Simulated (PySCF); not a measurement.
# One shape, several levels: doublet [OF2]+

Aim: a comparison of 5 runs (U-wB97M-V/cc-pVTZ, UB2PLYP/cc-pVTZ, UB3LYP/cc-pVTZ, UCAM-B3LYP/cc-pVTZ, UM06-2X/cc-pVTZ) of doublet [OF2]+. Input form: a Python script.

The calculation is run with PySCF 2.14.0.

1 further run of the same task is left out (set aside as unsound or not needed).

**What is known from experiment.**

Oxygen difluoride, F₂O: measured properties of the free molecule

Oxygen difluoride is a bent molecule of C₂ᵥ symmetry, in which two equal single bonds join the fluorine atoms to a central oxygen that keeps two lone pairs. All values here are for the gas and come from reference works.

Microwave spectroscopy gives an equilibrium O–F distance of 1.4053 Å and an equilibrium F–O–F angle of 103.07° [6]. Another compilation lists 1.42 Å [5], an older value that is too long by about 0.015 Å. The angle hardly changes between compilations: 103.1° for the effective r₀ structure [4] and 103.2° [5].

Because the two fluorine atoms lie close to the axis of least inertia, the molecule is a near-prolate asymmetric top. Its rotational constants in the ground vibrational level are A₀ = 1.961 cm⁻¹, B₀ = 0.363 cm⁻¹ and C₀ = 0.306 cm⁻¹ [4].

Although the bonds are polar, the total dipole moment is small, listed as 0.297 D [7] and 0.30 D [8]. A further entry of 0.2 D [5] is old and coarse, and is too low.

The bonds are weak, and the molecule lies slightly above its elements in enthalpy. The formation enthalpy of the ideal gas at 0 K is 6.40 ± 0.38 kcal/mol [3]. The standard enthalpy of formation is given as 24.7 kJ/mol [1], or about 5.9 kcal/mol; an older compiled value at 298.15 K is 5.5 kcal/mol [2], which is somewhat low. The step from 6.40 to 5.9 kcal/mol is about what the heat contents of the molecule and its elements require between 0 K and room temperature. Zero-point energy matters here: it raises the 0 K formation enthalpy by roughly 0.7 kcal/mol over the static reaction energy, which is more than the quoted uncertainty.

Sources

[1] a printed reference work, on thermochemical data of elements and inorganic compounds
[2] a printed reference work, on heats and free energies of formation, inorganic compounds
[3] a printed reference work, on enthalpies of formation of small gas molecules
[4] a printed reference work, on rotational constants and geometry of small molecules
[5] a printed reference work, on dipole moments and bond data of small molecules
[6] a printed reference work, on gas-phase molecular structures of inorganic molecules
[7] a printed reference work, on dielectric and surface properties of inorganic substances
[8] a printed reference work, on bond lengths and dipole moments of small molecules

This is context; the session makes no direct comparison.

## (1) The system as given

[OF2]+ has 3 atoms, charge +1, and is taken as a doublet. As SMILES of the parent species, `FOF`. The coordinates come from a PBE0-D4/def2-TZVP relaxation. That shape belongs to the parent species and isn't relaxed for this state.

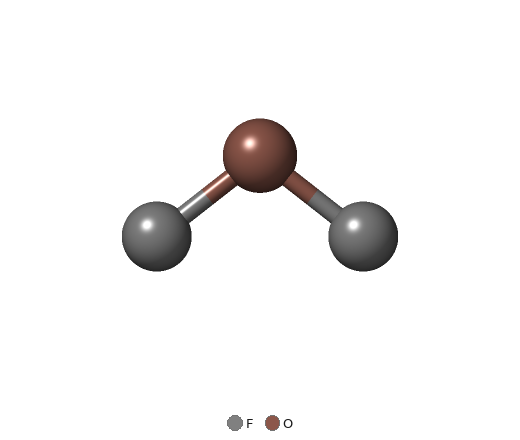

The structure, seen from a chosen angle (fluorine grey, oxygen brown).

## (2) A single-point energy at U-wB97M-V/cc-pVTZ (run 1)

Contents of job.py:

```python
from pyscf import gto, dft

molecule = gto.M(
    atom='F 0.953290 -0.339960 0.488270; O 0.000520 0.563910 0.062040; F -0.953810 -0.223960 -0.550310',
    max_memory=1860,
    charge=1,
    spin=1,
    basis='cc-pvtz',
    verbose=3,
)

ks = dft.UKS(molecule, xc='wb97m-v')
ks.nlcgrids.level = 1
ks.conv_tol = 1e-10
ks.grids.level = 5
ks.kernel()
if not ks.converged:
    ks = ks.newton().run(ks.mo_coeff, ks.mo_occ)

e_final = ks.e_tot
print(f'total energy: {e_final:.8f} hartree')
```

Started as:

```console
$ OMP_NUM_THREADS=1 python job.py
```

The program printed:

```text
converged SCF energy = -274.219115792688  <S^2> = 0.75485792  2S+1 = 2.004852
total energy: -274.21911579 hartree
```

Run time: 25 s. Hardware: 1 thread of AMD EPYC 9R45 (Zen 5), shared host; peak memory 0.49 GiB.

## (3) A single-point energy at UB2PLYP/cc-pVTZ (run 2)

Contents of input.xyz:

```xyz
3

F      0.953290    -0.339960     0.488270
O      0.000520     0.563910     0.062040
F     -0.953810    -0.223960    -0.550310
```

Contents of input.py:

```python
from pyscf import gto, dft, mp

mol = gto.M(
    atom='input.xyz',
    charge=1,
    verbose=4,
    spin=1,
    max_memory=1860,
    basis='cc-pvtz',
)

mf = dft.UKS(mol, xc='0.53*HF + 0.47*B88, 0.73*LYP')
mf.grids.level = 5
mf.conv_tol = 1e-10
mf.kernel()
if not mf.converged:
    mf = mf.newton().run(mf.mo_coeff, mf.mo_occ)

pt = mp.MP2(mf, frozen=3).run()
etot = mf.e_tot + 0.27 * pt.e_corr
print('PT2 part  %.8f' % (0.27 * pt.e_corr))
print(f'total energy: {etot:.8f} hartree')
```

Started as:

```console
$ OMP_NUM_THREADS=1 python input.py
```

The program printed:

```text
PySCF version 2.14.0

[... 123 lines left out ...]
converged SCF energy = -273.883730015652  <S^2> = 0.76826337  2S+1 = 2.0181807
[... 1 line left out ...]
******** <class 'pyscf.mp.ump2.UMP2'> ********
nocc = (np.int64(10), np.int64(9)), nmo = (87, 87)
frozen orbitals 3
E(UMP2) = -274.813623105939  E_corr = -0.929893090286643
E(SCS-UMP2) = -274.784899765539  E_corr = -0.901169749886773
E_corr(same-spin) = -0.247733028989075
E_corr(oppo-spin) = -0.682160061297568
PT2 part  -0.25107113
total energy: -274.13480115 hartree
```

Wall time 8.7 s (1 thread of AMD EPYC 9R45 (Zen 5), shared host); peak memory 0.44 GiB.

## (4) A single-point energy at UB3LYP/cc-pVTZ (run 3)

Contents of input.py:

```python
from pyscf import gto, dft

system = gto.Mole()
system.atom = '''
F      1.801457    -0.642431     0.922697
O      0.000983     1.065635     0.117239
F     -1.802440    -0.423223    -1.039935
'''
system.spin = 1
system.charge = 1
system.basis = 'cc-pvtz'
system.unit = 'bohr'
system.max_memory = 1860
system.verbose = 3
system.build()

myscf = dft.UKS(system)
myscf.xc = 'b3lyp'
myscf.grids.level = 5
myscf.conv_tol = 1e-10
myscf.kernel()
if not myscf.converged:
    myscf = myscf.newton().run(myscf.mo_coeff, myscf.mo_occ)

etot = myscf.e_tot
print('Final energy', etot)
```

Started as:

```console
$ OMP_NUM_THREADS=1 python input.py
```

The program printed:

```text
converged SCF energy = -274.286247580186  <S^2> = 0.75379609  2S+1 = 2.0037925
Final energy -274.286247580186
```

Run time: 7.2 s. Hardware: 1 thread of AMD EPYC 9R45 (Zen 5), shared host; peak memory 0.44 GiB.

Run 4 isn't shown in full; the table further down has it.

## (5) A single-point energy at UM06-2X/cc-pVTZ (run 5)

Contents of calc.py:

```python
from pyscf import gto, dft

mol = gto.M(
    atom=[
    ('F', (0.953290, -0.339960, 0.488270)),
    ('O', (0.000520, 0.563910, 0.062040)),
    ('F', (-0.953810, -0.223960, -0.550310)),
],
    verbose=3,
    max_memory=1860,
    basis='cc-pvtz',
    spin=1,
    charge=1,
)

mf = dft.UKS(mol, xc='m06-2x')
mf.conv_tol = 1e-10
mf.grids.level = 5
mf.kernel()
if not mf.converged:
    mf = mf.newton().run(mf.mo_coeff, mf.mo_occ)

etot = mf.e_tot
print('E(%s) = %.9f' % ('M06-2X', etot))
```

Started as:

```console
$ OMP_NUM_THREADS=1 python calc.py
```

The program printed:

```text
WARN: HOMO -0.313515463687608 >= LUMO -0.313515463687605

converged SCF energy = -274.167110764156  <S^2> = 0.75865909  2S+1 = 2.0086404
E(M06-2X) = -274.167110764
```

Wall time 14 s (1 thread of AMD EPYC 9R45 (Zen 5), shared host); peak memory 0.49 GiB.

## (6) Overview of the runs

```csv
run,level,nlc grid,frozen core orbitals,energy (Eh),HOMO energy (eV),LUMO energy (eV),⟨S²⟩,wall time
1,U-wB97M-V/cc-pVTZ,1,–,-274.219116,-24.28,-14.10,0.755,25 s
2,UB2PLYP/cc-pVTZ,–,3,-274.134801,-24.57,-14.41,0.768,8.7 s
3,UB3LYP/cc-pVTZ,–,–,-274.286248,-21.55,-16.95,0.754,7.2 s
4,UCAM-B3LYP/cc-pVTZ,–,–,-274.211964,-23.54,-15.33,0.755,11 s
5,UM06-2X/cc-pVTZ,–,–,-274.167111,-24.32,-15.49,0.759,14 s
```

## (7) What came out

| quantity | value |
| --- | --- |
| run 5: total energy | -274.16711 Eh |
| run 5: HOMO energy (highest over α and β) | -24.32 eV |
| run 5: LUMO energy (lowest over α and β) | -15.49 eV |
| run 5: ⟨S²⟩ | 0.759 |

What this shows: Totals of different functionals can't be ranked against each other. All runs together took 66 s, the longest 25 s.
